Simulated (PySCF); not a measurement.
# One shape, several levels: SiH3Br (SMILES [SiH3]Br)

Aim: a comparison of 6 runs (B3LYP/6-31G*, B3LYP/def2-TZVP, CAM-B3LYP/def2-TZVP, M06-2X/def2-TZVP, TPSS/def2-TZVP, wB97M-V/def2-TZVP) of SiH3Br. Input form: a Python script.

Program for the calculation: PySCF 2.14.0.

1 further run of the same task is left out (set aside as unsound or not needed).

**Experimental background.**

All values here refer to gaseous SiH₃Br and are taken from reference compilations.

Microwave spectroscopy gives the Si–Br bond length. One compilation lists 2.210 Å [4]; another lists 2.209 Å [3], an old value that is labelled as an equilibrium length but is probably an effective one. An effective length includes zero-point motion and would normally exceed the minimum-energy distance by a few thousandths of an ångström, more than the difference between the two entries.

Four of the molecule's six fundamentals, all from vibrational spectroscopy, are given here. The two Si–H stretches nearly coincide, with the symmetric ν₁ (a₁) at 2200 cm⁻¹ and the degenerate ν₄ (e) at 2196 cm⁻¹ [2]. The symmetric SiH₃ deformation ν₂ (a₁) lies at 930 cm⁻¹, and the Si–Br stretch ν₃ (a₁) at 430 cm⁻¹ [2]. These are observed transitions, not harmonic frequencies. Anharmonicity matters most for the Si–H stretches, whose harmonic wavenumbers lie higher by roughly 80 cm⁻¹, far more than the separation of ν₁ and ν₄.

Gas-phase measurement of the electric dipole moment gives a total of 1.33 ± 0.03 D [1].

Photoelectron spectroscopy of the gas gives a Si 2p binding energy of 108.0 eV [5], quoted as one energy for the 2p level as a whole.

Sources

[1] a printed reference work, on gas-phase electric dipole moments of inorganic molecules
[2] a printed reference work, on vibrational frequencies of small polyatomic molecules
[3] a printed reference work, on microwave rotational spectra and molecular bond lengths
[4] a printed reference work, on gas-phase molecular structures of inorganic molecules
[5] a printed reference work, on core-level binding energies from photoelectron spectroscopy

The runs below aren't set against these values.

### 1 The structure to begin with

The species is SiH3Br (5 atoms), meant as a singlet with charge 0. SMILES: `[SiH3]Br`. The Si1–H4 distance was set to 1.925 Å, away from the relaxed value.

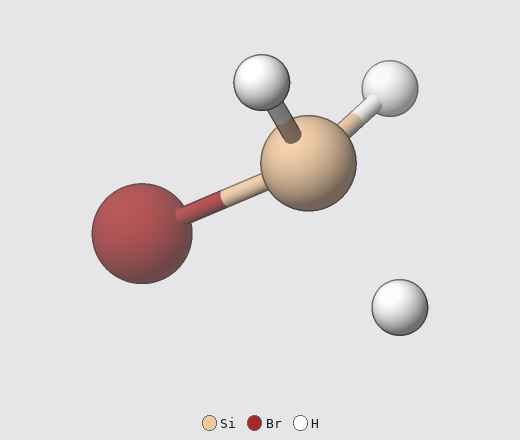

Viewed from a chosen angle; silicon light orange, bromine red, hydrogen white.

### 2 A single-point energy at B3LYP/6-31G(d) (spherical functions) (run 1)

Input file mol.xyz:

```xyz
5
BrH3Si
Si    -0.003994     0.292314     0.304465
Br     1.996446    -0.468916     0.890935
H     -0.921124     0.131044     1.455535
H     -0.625550    -0.731350    -1.202270
H      0.127916     1.721774    -0.057925
```

Input file input.py:

```python
from pyscf import gto, dft

mol = gto.M(
    atom='mol.xyz',
    max_memory=1860,
    spin=0,
    verbose=3,
    basis='6-31g*',
)

mf = dft.RKS(mol, xc='b3lyp')
mf.grids.level = 5
mf.conv_tol = 1e-10
mf.kernel()
if not mf.converged:
    mf = mf.newton().run(mf.mo_coeff, mf.mo_occ)

etot = mf.e_tot
print('Final energy', etot)
```

On the command line:

```bash
$ OMP_NUM_THREADS=1 python input.py
```

What it wrote:

```text
converged SCF energy = -2865.1680016898
Final energy -2865.168001689798
```

Run time: 7.2 s. Hardware: 1 thread of Arm Neoverse V1, shared host; peak memory 0.31 GiB.

### 3 The energy at B3LYP/def2-TZVP (run 2)

Input file geometry.xyz:

```xyz
5

Si    -0.003994     0.292314     0.304465
Br     1.996446    -0.468916     0.890935
H     -0.921124     0.131044     1.455535
H     -0.625550    -0.731350    -1.202270
H      0.127916     1.721774    -0.057925
```

Input file run.py:

```python
from pyscf import gto, dft

mol = gto.M(
    atom='geometry.xyz',
    basis='def2-tzvp',
    verbose=3,
    max_memory=1860,
)

myscf = dft.RKS(mol, xc='b3lyp')
myscf.conv_tol = 1e-10
myscf.grids.level = 5
myscf.kernel()
if not myscf.converged:
    myscf = myscf.newton().run(myscf.mo_coeff, myscf.mo_occ)

etot = myscf.e_tot
print('E(%s) = %.9f' % ('B3LYP', etot))
```

On the command line:

```bash
$ OMP_NUM_THREADS=1 python run.py
```

What it wrote:

```text
converged SCF energy = -2865.51232247191
E(B3LYP) = -2865.512322472
```

Run time: 14 s. Hardware: 1 thread of Arm Neoverse V1, shared host; peak memory 0.53 GiB.

Run 3 isn't shown in full; the table further down has it.

### 4 A single-point energy at M06-2X/def2-TZVP (run 4)

Input file job.py:

```python
from pyscf import gto, dft

mol = gto.M(
    atom='''
Si    -0.003994     0.292314     0.304465
Br     1.996446    -0.468916     0.890935
H     -0.921124     0.131044     1.455535
H     -0.625550    -0.731350    -1.202270
H      0.127916     1.721774    -0.057925
''',
    basis='def2-tzvp',
    spin=0,
    charge=0,
    verbose=3,
    max_memory=1860,
)

calc0 = dft.RKS(mol, xc='m06-2x')
calc0.grids.level = 5
calc0.conv_tol = 1e-10
calc0.kernel()
if not calc0.converged:
    calc0 = calc0.newton().run(calc0.mo_coeff, calc0.mo_occ)

etot = calc0.e_tot
print('E = %.10f Eh' % etot)
```

On the command line:

```bash
$ OMP_NUM_THREADS=1 python job.py
```

What it wrote:

```text
converged SCF energy = -2865.4661894737
E = -2865.4661894737 Eh
```

Run time: 27 s. Hardware: 1 thread of Arm Neoverse V1, shared host; peak memory 0.55 GiB.

Run 5 isn't shown in full; the table further down has it.

### 5 The energy at wB97M-V/def2-TZVP (run 6)

Edit geometry.xyz of step 3 so:

```diff
@@ -1,3 +1,3 @@
 5
-
+BrH3Si
 Si    -0.003994     0.292314     0.304465
```

Input file input.py:

```python
from pyscf import gto, dft

mol = gto.Mole()
mol.atom = 'geometry.xyz'
mol.verbose = 3
mol.basis = 'def2-tzvp'
mol.max_memory = 1860
mol.build()

myscf = dft.RKS(mol)
myscf.xc = 'wb97m-v'
myscf.nlcgrids.level = 1
myscf.conv_tol = 1e-10
myscf.grids.level = 5
myscf.kernel()
if not myscf.converged:
    myscf = myscf.newton().run(myscf.mo_coeff, myscf.mo_occ)

energy = myscf.e_tot
print(f'total energy: {energy:.8f} hartree')
```

On the command line:

```bash
$ OMP_NUM_THREADS=1 python input.py
```

What it wrote:

```text
converged SCF energy = -2865.27996698886
total energy: -2865.27996699 hartree
```

It took 62 s on 1 thread of Arm Neoverse V1, shared host; peak memory 0.55 GiB.

### 6 The series

```tsv
run	level	nlc grid	energy (Eh)	dipole moment (D)	HOMO energy (eV)	LUMO energy (eV)	wall time
1	B3LYP/6-31G* (spherical functions)	–	-2865.168002	1.43	-8.00	-0.79	7.2 s
2	B3LYP/def2-TZVP	–	-2865.512322	1.12	-8.07	-1.01	14 s
3	CAM-B3LYP/def2-TZVP	–	-2865.586542	1.19	-9.58	0.28	27 s
4	M06-2X/def2-TZVP	–	-2865.466189	1.24	-9.37	0.16	27 s
5	TPSS/def2-TZVP	–	-2865.397014	1.06	-7.25	-1.38	29 s
6	wB97M-V/def2-TZVP	1	-2865.279967	1.14	-10.40	1.06	62 s
```

### 7 What came out

| quantity | value |
| --- | --- |
| run 6: total energy | -2865.27997 Eh |
| run 6: dipole moment | 1.14 D |
| run 6: HOMO energy | -10.40 eV |
| run 6: LUMO energy | 1.06 eV |
| run 6: HOMO–LUMO gap | 11.46 eV |

The dipole moment (its size) runs from 1.06 D (TPSS/def2-TZVP) to 1.43 D (B3LYP/6-31G*). The two ends differ in method and basis. The HOMO–LUMO gap runs from 5.87 eV (TPSS/def2-TZVP) to 11.46 eV (wB97M-V/def2-TZVP). Totals of different functionals can't be ranked against each other. All runs together took 2.8 min, the longest 62 s.
